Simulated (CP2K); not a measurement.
# revPBE-D3(BJ)/TZV2P-MOLOPT-PBE-GTH (core potential) run of SiCl2 (SMILES Cl[Si]Cl)

Aim: the vertical singlet–triplet gap of SiCl2 at revPBE-D3(BJ)/TZV2P-MOLOPT-PBE-GTH (core potential), from 2 runs. 

Program for the calculation: CP2K 2026.2.

3 further runs of the same task are left out: 1 that didn't finish, 2 set aside as unsound or not needed. Runs told in other sessions of the task aren't counted.

**What is known from experiment.**

Dichlorosilylene is a bent triatomic molecule with a singlet ground state, ¹A₁. The properties below are for the gas and are quoted from reference works.

Spectroscopy gives a ground-state Si–Cl bond length r₀ of 2.068 Å and a Cl–Si–Cl angle of 101.5° [4]. The r₀ length includes zero-point motion and should exceed the equilibrium length of a static calculation by a few thousandths of an ångström. The symmetric stretch ν₁ lies at 521.6 cm⁻¹ and the bend ν₂ at 200.6 cm⁻¹ [4].

The origin T₀₀ of the transition from the ground state to the excited ¹B₁ state is at 30013.5 cm⁻¹ [4], about 3.7 eV. In the excited state the bond shortens to 2.032 Å and the angle opens to 123.4° [4]. Because the angle changes by 21.9°, a vertical excitation energy calculated at the ground-state geometry lies above T₀₀; the closer counterpart is the energy difference between the two relaxed states, corrected for their zero-point energies. Laser-induced fluorescence detects the molecule in silicon chloride or chlorine plasmas with excitation at 320 nm [5]. That photon energy is about 0.15 eV above the origin, so the wavelength does not mark the origin itself.

For the standard enthalpy of formation of the gas, one compilation lists −171 ± 3 kJ/mol from mass spectrometry, −167 kJ/mol from tensimetric work and −163 ± 2 kJ/mol from flow, static and equilibrium measurements [1]. Other compiled values are −169 ± 3 kJ/mol at 298 K [3] and −165.64 kJ/mol [2]. These values span 8 kJ/mol, and the stated error ranges of the two extremes do not overlap. They can expose a gross error in a calculated enthalpy but are not a fine test.

Sources

[1] a printed reference work, on structures and heats of formation of silylenes
[2] a printed reference work, on thermochemical and exergy tables of inorganic chemicals
[3] a printed reference work, on enthalpies of formation of free radicals
[4] a printed reference work, on spectroscopy of triatomic heavy carbene analogs
[5] a printed reference work, on laser-induced fluorescence detection of plasma species

The runs below aren't set against these values.

**1. The system as given**

SiCl2 has 3 atoms, charge 0, and is taken as a singlet. As SMILES, `Cl[Si]Cl`. Geometry: relaxed at PBE0-D4/def2-TZVP.

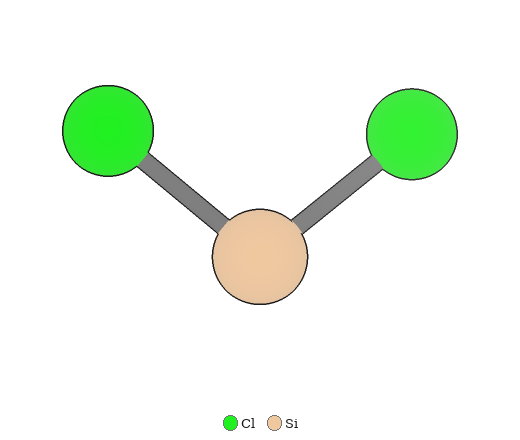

The structure, seen from a chosen angle (chlorine green, silicon light orange).

**2. A single-point energy at revPBE-D3(BJ)/TZV2P-MOLOPT-PBE-GTH (core potential)**

Input file run.inp:

```
&GLOBAL
   PROJECT run
   RUN_TYPE ENERGY
   PRINT_LEVEL MEDIUM
&END

&FORCE_EVAL
   METHOD Quickstep
   &DFT
      BASIS_SET_FILE_NAME BASIS_MOLOPT_UZH
      POTENTIAL_FILE_NAME POTENTIAL_UZH
      CHARGE 0
      MULTIPLICITY 1
      &QS
         METHOD GPW
         EPS_DEFAULT 1.0E-10
      &END
      ! plane-wave cutoff in Ry
      &MGRID
         CUTOFF 400
         REL_CUTOFF 50
         NGRIDS 4
      &END
      &POISSON
         PERIODIC NONE
         POISSON_SOLVER MULTIPOLE
      &END
      &SCF
         SCF_GUESS ATOMIC
         EPS_SCF 1.0E-06
         MAX_SCF 30
         &OT ON
            MINIMIZER CG
            PRECONDITIONER FULL_ALL
         &END
         &OUTER_SCF
            EPS_SCF 1.0E-06
            MAX_SCF 10
         &END
      &END
      ! exchange and correlation
      &XC
         &XC_FUNCTIONAL
            &PBE
               PARAMETRIZATION REVPBE
            &END
         &END
         &VDW_POTENTIAL
            POTENTIAL_TYPE PAIR_POTENTIAL
            &PAIR_POTENTIAL
               TYPE DFTD3(BJ)
               PARAMETER_FILE_NAME dftd3.dat
               REFERENCE_FUNCTIONAL revPBE
               R_CUTOFF 15
            &END
         &END
      &END
      &PRINT
         &MOMENTS
            PERIODIC F
            REFERENCE COM
            MAX_MOMENT 1
         &END
         &MO_CUBES
            NLUMO 5
            NHOMO -1
            WRITE_CUBE F
         &END
         &HIRSHFELD OFF
         &END
      &END
   &END
   ! atoms, cell and kinds
   &SUBSYS
      ! vacuum box
      &CELL
         ABC [angstrom] 8.2 10.2 7.8
         PERIODIC NONE
      &END
      &COORD
         Cl     0.293800     1.603800     0.338000
         Si    -0.770100    -0.010400    -0.422000
         Cl     0.476300    -1.593400     0.084000
      &END
      &TOPOLOGY
         &CENTER_COORDINATES
         &END
      &END
      &KIND Cl
         BASIS_SET TZV2P-MOLOPT-PBE-GTH-q7
         POTENTIAL GTH-PBE-q7
      &END
      &KIND Si
         BASIS_SET TZV2P-MOLOPT-PBE-GTH-q4
         POTENTIAL GTH-PBE-q4
      &END
   &END
&END
```

The run is started by

```sh
$ OMP_NUM_THREADS=1 cp2k.psmp -i run.inp -o run.out
```

What it wrote, cut to the lines that bear on the results:

```text
CP2K| version string:                                       CP2K version 2026.2
[...]
 GLOBAL| Method name                                                        CP2K
[...]
 GLOBAL| Run type                                                         ENERGY
[...]
 DFT| Spin restricted Kohn-Sham (RKS) calculation                            RKS
 DFT| Multiplicity                                                             1
[...]
 DFT| Charge                                                                   0
[...]
 FUNCTIONAL| PBE:
[...]
 QS| Method:                                                                 GPW
[...]
 QS| Density cutoff [a.u.]:                                                200.0
[...]
 QS| Relative density cutoff [a.u.]:                                        25.0
[...]
                             - Atoms:                                          3
[...]
                             - Spherical basis functions:                     87
[...]
 Number of electrons:                                                         18
[...]
     1 OT CG       0.15E+00    1.2     0.11830030       -32.7538417490 -3.28E+01
[...]
    27 OT CG       0.10E+00    1.2     0.00000080       -33.9824754877 -6.42E-11
  *** SCF run converged in    27 steps ***
[...]
  Overlap energy of the core charge distribution:               0.00000000096180
  Self energy of the core charge distribution:                -77.66175039843522
  Core Hamiltonian energy:                                     17.56742745567124
  Hartree energy:                                              33.12252074397804
  Exchange-correlation energy:                                 -7.00303121953224
  Dispersion energy:                                           -0.00764207038428
  Total energy:                                               -33.98247548774065
[...]
                     Mulliken Population Analysis
 #  Atom  Element  Kind  Atomic population                           Net charge
       1     Cl       1          7.230628                             -0.230628
       2     Si       2          3.538928                              0.461072
       3     Cl       1          7.230445                             -0.230445
 # Total charge                             18.000000                 -0.000000
[...]
  Dipole moment [Debye]
    X= -0.6652937E+00 Y= -0.9389170E-02 Z= -0.3696640E+00  Total=      0.7611540
[...]
 HOMO - LUMO gap [eV] :    3.070071
 ENERGY| Total FORCE_EVAL ( QS ) energy [hartree]            -33.982475487740651
[...]
```

Wall time 58 s (1 thread of Intel Xeon Platinum 8259CL at 2.50GHz (Skylake/Cascade Lake), shared host); peak memory 0.61 GiB.

**3. The triplet**

Input file calc.inp:

```
&GLOBAL
  PROJECT calc
  RUN_TYPE ENERGY
  PRINT_LEVEL MEDIUM
&END GLOBAL
&FORCE_EVAL
  METHOD QS
  &DFT
    BASIS_SET_FILE_NAME BASIS_MOLOPT_UZH
    POTENTIAL_FILE_NAME POTENTIAL_UZH
    CHARGE 0
    MULTIPLICITY 3
    SPIN_POLARIZED T
    &QS
      METHOD GPW
      EPS_DEFAULT 1.0E-10
    &END QS
    &MGRID
      CUTOFF 400
      REL_CUTOFF 50
      NGRIDS 4
    &END MGRID
    &POISSON
      PERIODIC NONE
      POISSON_SOLVER MULTIPOLE
    &END POISSON
    &SCF
      SCF_GUESS ATOMIC
      EPS_SCF 1.0E-06
      MAX_SCF 50
      &OT ON
        MINIMIZER DIIS
        PRECONDITIONER FULL_SINGLE_INVERSE
      &END OT
      &OUTER_SCF
        EPS_SCF 1.0E-06
        MAX_SCF 10
      &END OUTER_SCF
    &END SCF
    &XC
      &XC_FUNCTIONAL
        &PBE
          PARAMETRIZATION REVPBE
        &END PBE
      &END XC_FUNCTIONAL
      &VDW_POTENTIAL
        POTENTIAL_TYPE PAIR_POTENTIAL
        &PAIR_POTENTIAL
          TYPE DFTD3(BJ)
          PARAMETER_FILE_NAME dftd3.dat
          REFERENCE_FUNCTIONAL revPBE
          R_CUTOFF 15
        &END PAIR_POTENTIAL
      &END VDW_POTENTIAL
    &END XC
    &PRINT
      &MOMENTS
        PERIODIC F
        REFERENCE COM
        MAX_MOMENT 1
      &END MOMENTS
      &MO_CUBES
        NLUMO 3
        NHOMO -1
        WRITE_CUBE F
      &END MO_CUBES
      &HIRSHFELD OFF
      &END HIRSHFELD
    &END PRINT
  &END DFT
  &SUBSYS
    &CELL
      ABC [angstrom] 8.2 10.2 7.8
      PERIODIC NONE
    &END CELL
    &COORD
      SCALED T
      Cl   0.55374390   0.65672549   0.54871795
      Si   0.42400000   0.49847059   0.45128205
      Cl   0.57600000   0.34327451   0.51615385
    &END COORD
    &KIND Cl
      BASIS_SET TZV2P-MOLOPT-PBE-GTH-q7
      POTENTIAL GTH-PBE-q7
    &END KIND
    &KIND Si
      BASIS_SET TZV2P-MOLOPT-PBE-GTH-q4
      POTENTIAL GTH-PBE-q4
    &END KIND
  &END SUBSYS
&END FORCE_EVAL
```

The run is started by

```sh
$ OMP_NUM_THREADS=1 cp2k.psmp -i calc.inp > calc.out 2>&1
```

What it wrote, cut to the lines that bear on the results:

```text
CP2K| version string:                                       CP2K version 2026.2
[...]
 GLOBAL| Method name                                                        CP2K
[...]
 GLOBAL| Run type                                                         ENERGY
[...]
 DFT| Spin unrestricted (spin-polarized) Kohn-Sham calculation               UKS
 DFT| Multiplicity                                                             3
[...]
 DFT| Charge                                                                   0
[...]
 FUNCTIONAL| PBE:
[...]
 QS| Method:                                                                 GPW
[...]
 QS| Density cutoff [a.u.]:                                                200.0
[...]
 QS| Relative density cutoff [a.u.]:                                        25.0
[...]
                             - Atoms:                                          3
[...]
                             - Spherical basis functions:                     87
[...]
 Number of electrons:                                                         10
[...]
     1 OT DIIS     0.80E-01    2.0     0.04748429       -32.7503728115 -3.28E+01
[...]
    15 OT DIIS     0.80E-01    2.2     0.00000079       -33.8981007080 -2.40E-10
  *** SCF run converged in    15 steps ***
[...]
  Overlap energy of the core charge distribution:               0.00000000096180
  Self energy of the core charge distribution:                -77.66175039843522
  Core Hamiltonian energy:                                     17.59834929875302
  Hartree energy:                                              33.19694141778502
  Exchange-correlation energy:                                 -7.02399895664061
  Dispersion energy:                                           -0.00764207038925
  Total energy:                                               -33.89810070796523
[...]
                     Mulliken Population Analysis
 #  Atom  Element  Kind  Atomic population (alpha,beta) Net charge  Spin moment
       1     Cl       1         3.697520     3.507379    -0.204899     0.190141
       2     Si       2         2.604869     0.985059     0.410072     1.619811
       3     Cl       1         3.697611     3.507562    -0.205173     0.190049
 # Total charge and spin       10.000000     8.000000    -0.000000     2.000000
[...]
 HOMO - LUMO gap [eV] :    2.174543
 ENERGY| Total FORCE_EVAL ( QS ) energy [hartree]            -33.898100707965234
[...]
```

Wall time 2.5 min (1 thread of Intel Xeon Platinum 8259CL at 2.50GHz (Skylake/Cascade Lake), shared host); peak memory 0.75 GiB.

**4. Outcome**

At revPBE-D3(BJ)/TZV2P-MOLOPT-PBE-GTH (core potential):

| quantity | value |
| --- | --- |
| singlet: total energy | -33.98248 Eh |
| singlet: dipole moment | 0.76 D |
| singlet: HOMO energy | -6.53 eV |
| singlet: LUMO energy | -3.46 eV |
| singlet: HOMO–LUMO gap | 3.07 eV |
| singlet: dispersion energy | -20.06 kJ/mol |
| triplet: total energy | -33.89810 Eh |
| triplet: dipole moment | 1.28 D |
| triplet: HOMO energy (highest over α and β) | -4.21 eV |
| triplet: dispersion energy | -20.06 kJ/mol |
| triplet: ⟨S²⟩ | 2.004 |
| vertical energy of the triplet above the singlet | 2.296 eV |

What this shows: At this shape the triplet lies 2.30 eV (53 kcal/mol) above the singlet.
